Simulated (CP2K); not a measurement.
# PM6 run of SiF4 (silicon tetrafluoride)

Aim: the vertical electron affinity of SiF4 (silicon tetrafluoride) at PM6, from 2 runs. 

The calculation is run with CP2K 2026.2.

5 further runs of the same task are left out: 4 that didn't finish, 1 set aside as unsound or not needed.

**Experimental background.**

The values below come from reference works and describe gaseous, tetrahedral SiF₄. The standard enthalpy of formation from the elements is −1615.0 ± 0.8 kJ/mol [1], and a second compilation gives −1614.95 ± 0.85 kJ/mol at 298.15 K [3], which is the same figure before rounding. An older value of −370 kcal/mol at 298.15 K [2] is less negative by some 16 kcal/mol, far outside those uncertainties, and is best set aside. For the Si–F bond length, 155.5 pm [7] stands beside an average of 1.561 ± 0.003 Å [8]. The usual value is close to 1.55 Å, which favours the shorter length and makes the longer one doubtful at the level of its stated uncertainty. The symmetric stretch ν₁ (A₁) is put at 800.8 cm⁻¹ [5] and 800 cm⁻¹ [6], and the antisymmetric stretch ν₃ (F₂) at 1029.6 [5], 1031 [4] and 1031.8 cm⁻¹ [6]. Of the bends, ν₂ (E) is given as 264.2 [5] and 268 cm⁻¹ [6], and ν₄ (F₂) as 388.7 [5], 389.4 [6] and 391 cm⁻¹ [4]. The widest disagreement among these frequencies is thus the 4 cm⁻¹ in ν₂, a mode that is forbidden in the infrared.

Photoelectron spectroscopy of the gas gives a Si 2p binding energy of 111.5 eV [9]. In soft X-ray absorption, Rydberg series converge to limits at 110.8 and 111.4 eV [11]; their separation of 0.6 eV matches the familiar spin–orbit splitting of Si 2p, so that they probably mark the 2p₃/₂ and 2p₁/₂ thresholds. Whether the photoelectron value is read as the 2p₃/₂ line or as the statistically weighted mean of the doublet, it lies about half an electronvolt or more above the corresponding energy from the series limits. It is the better guide to the absolute energy, because a series limit depends on the assignment and extrapolation of the series, whereas the splitting is less affected. The average dipole polarizability of the ground state is 5.45 × 10⁻²⁴ cm³ [10]. This is well above the purely electronic polarizability, roughly 3.3 × 10⁻²⁴ cm³, and the excess probably reflects the vibrational contribution of the strongly polar F₂ modes. A calculation with fixed nuclei omits that contribution and would fall far below the tabulated value.

Sources

[1] a printed reference work, on standard thermodynamic data of inorganic substances
[2] a printed reference work, on heats and free energies of formation of inorganic compounds
[3] a printed reference work, on standard thermochemical values of elements and compounds
[4] a printed reference work, on vibrational frequencies and rotational constants of small molecules
[5] a printed reference work, on vibrational frequencies of tetrahedral halogeno compounds
[6] a printed reference work, on vibrational frequencies of small polyatomic molecules
[7] a printed reference work, on bonding and geometry of period 3 fluorides
[8] a printed reference work, on bond lengths and angles of inorganic molecules
[9] a printed reference work, on core-level binding energies from photoelectron spectroscopy
[10] a printed reference work, on average electric dipole polarizabilities of molecules
[11] a printed reference work, on synchrotron absorption and photoionization spectroscopy of molecules

The runs below aren't set against these values.

### 1 The system as given

SiF4 has 5 atoms, charge 0, and is taken as a singlet. As SMILES, `F[Si](F)(F)F`. Geometry: relaxed at PBE0-D4/def2-TZVP.

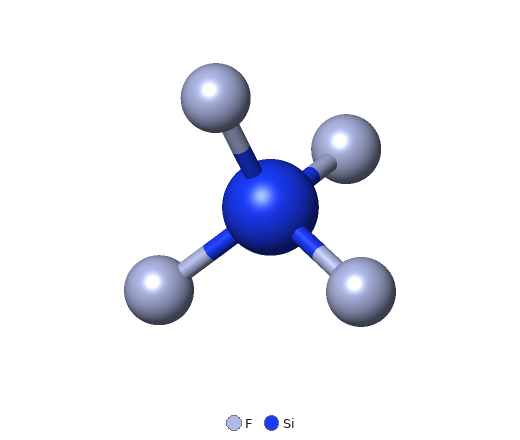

Viewed from a chosen angle; fluorine light blue, silicon blue.

### 2 The energy at PM6

The input, run.inp:

```
&GLOBAL
   PROJECT_NAME run
   RUN_TYPE ENERGY
   PRINT_LEVEL MEDIUM
&END GLOBAL

&FORCE_EVAL
   METHOD QUICKSTEP
   &DFT
      ! Quickstep
      &QS
         METHOD PM6
         EPS_DEFAULT 1.0E-10
         &SE
            &COULOMB
               CUTOFF [angstrom] 50
               RC_RANGE [angstrom] 0
            &END COULOMB
            &EXCHANGE
               CUTOFF [angstrom] 50
               RC_RANGE [angstrom] 0
            &END EXCHANGE
         &END SE
      &END QS
      &POISSON
         PERIODIC NONE
         POISSON_SOLVER ANALYTIC
      &END POISSON
      &SCF
         SCF_GUESS ATOMIC
         EPS_SCF 1.0E-06
         MAX_SCF 80
         &DIAGONALIZATION
            ALGORITHM STANDARD
         &END DIAGONALIZATION
         &MIXING
            METHOD DIRECT_P_MIXING
            ALPHA 0.4
         &END MIXING
      &END SCF
      ! extra output
      &PRINT
         &MOMENTS
            PERIODIC F
            REFERENCE COM
            MAX_MOMENT 1
         &END MOMENTS
         &MO ON
            ENERGIES T
            OCCUPATION_NUMBERS T
            NDIGITS 6
            &EACH
               QS_SCF 0
            &END EACH
            ADD_LAST NUMERIC
         &END MO
         &HIRSHFELD OFF
         &END HIRSHFELD
      &END PRINT
   &END DFT
   &SUBSYS
      &CELL
         ABC 14.4 14.1 14.5
         PERIODIC NONE
      &END CELL
      &COORD
         F      0.143200    -0.791930     1.338460
         Si     0.000000     0.000000     0.000000
         F     -1.047100     1.144420     0.181750
         F     -0.477230    -0.967810    -1.129040
         F      1.381130     0.615320    -0.391170
      &END COORD
      &TOPOLOGY
         &CENTER_COORDINATES
         &END CENTER_COORDINATES
      &END TOPOLOGY
   &END SUBSYS
&END FORCE_EVAL
```

The run is started by

```sh
OMP_NUM_THREADS=1 cp2k.psmp run.inp > run.out
```

Output:

```text
CP2K| version string:                                       CP2K version 2026.2
[...]
 GLOBAL| Method name                                                        CP2K
[...]
 GLOBAL| Run type                                                         ENERGY
[...]
                             - Atoms:                                          5
[...]
                             - Spherical basis functions:                     25
[...]
 Number of electrons:                                                         32
[...]
     1 P_Mix/Diag. 0.40E+00    0.0     0.82600547       -68.0757124449 -6.81E+01
[...]
    14 DIIS/Diag.  0.91E-07    0.0     0.00000014       -72.2227979981 -1.87E-11
  *** SCF run converged in    14 steps ***
  Core-core repulsion energy [eV]:                           2185.43072709941180
  Core Hamiltonian energy [eV]:                             -3319.80087768285466
  Two-electron integral energy [eV]:                        -1661.82425787659122
  Electronic energy [eV]:                                   -4150.71300662115027
  Total energy [eV]:                                        -1965.28227952173825
  Atomic reference energy [eV]:                              1949.03542984283376
  Heat of formation [kcal/mol]:                              -374.66128382239270
[...]
 SE_DIPOLE| Moment [Debye]          0.00000733       0.00001952      -0.00000468
 SE_DIPOLE| Derivative [a.u.]       0.00000000       0.00000000       0.00000000
 ENERGY| Total FORCE_EVAL ( QS ) energy [hartree]            -72.222797998133572
[...]
```

Wall time 0.26 s (1 thread of Arm Neoverse V1, shared host).

### 3 The doublet anion

The input, run.inp:

```
&GLOBAL
  PROJECT_NAME run
  RUN_TYPE ENERGY
  PRINT_LEVEL MEDIUM
&END

&FORCE_EVAL
  METHOD QS
  &DFT
    CHARGE -1
    MULTIPLICITY 2
    UKS T
    &QS
      METHOD PM6
      EPS_DEFAULT 1.0E-10
      &SE
        &COULOMB
          CUTOFF [angstrom] 50
          RC_RANGE [angstrom] 0
        &END
        &EXCHANGE
          CUTOFF [angstrom] 50
          RC_RANGE [angstrom] 0
        &END
      &END
    &END
    &POISSON
      PERIODIC NONE
      POISSON_SOLVER ANALYTIC
    &END
    &SCF
      SCF_GUESS ATOMIC
      EPS_SCF 1.0E-06
      MAX_SCF 80
      &DIAGONALIZATION
        ALGORITHM STANDARD
      &END
      &MIXING
        METHOD DIRECT_P_MIXING
        ALPHA 0.4
      &END
    &END
    &PRINT
      &MOMENTS
        PERIODIC F
        REFERENCE COM
        MAX_MOMENT 1
      &END
      &MO ON
        ENERGIES T
        OCCUPATION_NUMBERS T
        NDIGITS 6
        &EACH
          QS_SCF 0
        &END
        ADD_LAST NUMERIC
      &END
      &HIRSHFELD OFF
      &END
    &END
  &END
  &SUBSYS
    &CELL
      ABC 14.4 14.1 14.5
      PERIODIC NONE
    &END
    &COORD
      F      0.143200    -0.791930     1.338460
      Si     0.000000     0.000000     0.000000
      F     -1.047100     1.144420     0.181750
      F     -0.477230    -0.967810    -1.129040
      F      1.381130     0.615320    -0.391170
    &END
    &TOPOLOGY
      &CENTER_COORDINATES
      &END
    &END
  &END
&END
```

The run is started by

```sh
OMP_NUM_THREADS=1 cp2k.psmp run.inp > run.out
```

Output:

```text
CP2K| version string:                                       CP2K version 2026.2
[...]
 GLOBAL| Method name                                                        CP2K
[...]
 GLOBAL| Run type                                                         ENERGY
[...]
                             - Atoms:                                          5
[...]
                             - Spherical basis functions:                     25
[...]
 Number of electrons:                                                         17
[...]
     1 P_Mix/Diag. 0.40E+00    0.0     0.48000000       -68.5150660744 -6.85E+01
[...]
    16 DIIS/Diag.  0.39E-06    0.0     0.00000062       -72.2229915865 -3.57E-12
  *** SCF run converged in    16 steps ***
  Core-core repulsion energy [eV]:                           2185.43072709941180
  Core Hamiltonian energy [eV]:                             -3363.51662107805805
  Two-electron integral energy [eV]:                        -1574.40330670349681
  Electronic energy [eV]:                                   -4150.71827442980702
  Total energy [eV]:                                        -1965.28754733039432
  Atomic reference energy [eV]:                              1949.03542984283376
  Heat of formation [kcal/mol]:                              -374.78276238550058
[...]
 SE_DIPOLE| Moment [Debye]          0.00000771       0.00002055      -0.00000492
 SE_DIPOLE| Derivative [a.u.]       0.00000000       0.00000000       0.00000000
 ENERGY| Total FORCE_EVAL ( QS ) energy [hartree]            -72.222991586548034
[...]
```

It took 0.3 s on 1 thread of Arm Neoverse V1, shared host.

### 4 Outcome

At PM6:

| quantity | value |
| --- | --- |
| singlet SiF4: total energy | -72.22280 Eh |
| singlet SiF4: dipole moment | 0.00 D |
| singlet SiF4: HOMO energy | -15.34 eV |
| singlet SiF4: heat of formation | -374.7 kcal/mol |
| doublet anion: total energy | -72.22299 Eh |
| doublet anion: HOMO energy (highest over α and β) | -0.12 eV |
| doublet anion: heat of formation | -374.8 kcal/mol |
| vertical electron affinity (to the doublet anion) | 0.005 eV |

At fixed nuclei the extra electron is bound by 0.01 eV (0.1 kcal/mol). A minimal valence basis can't be trusted even for the sign of an electron affinity.
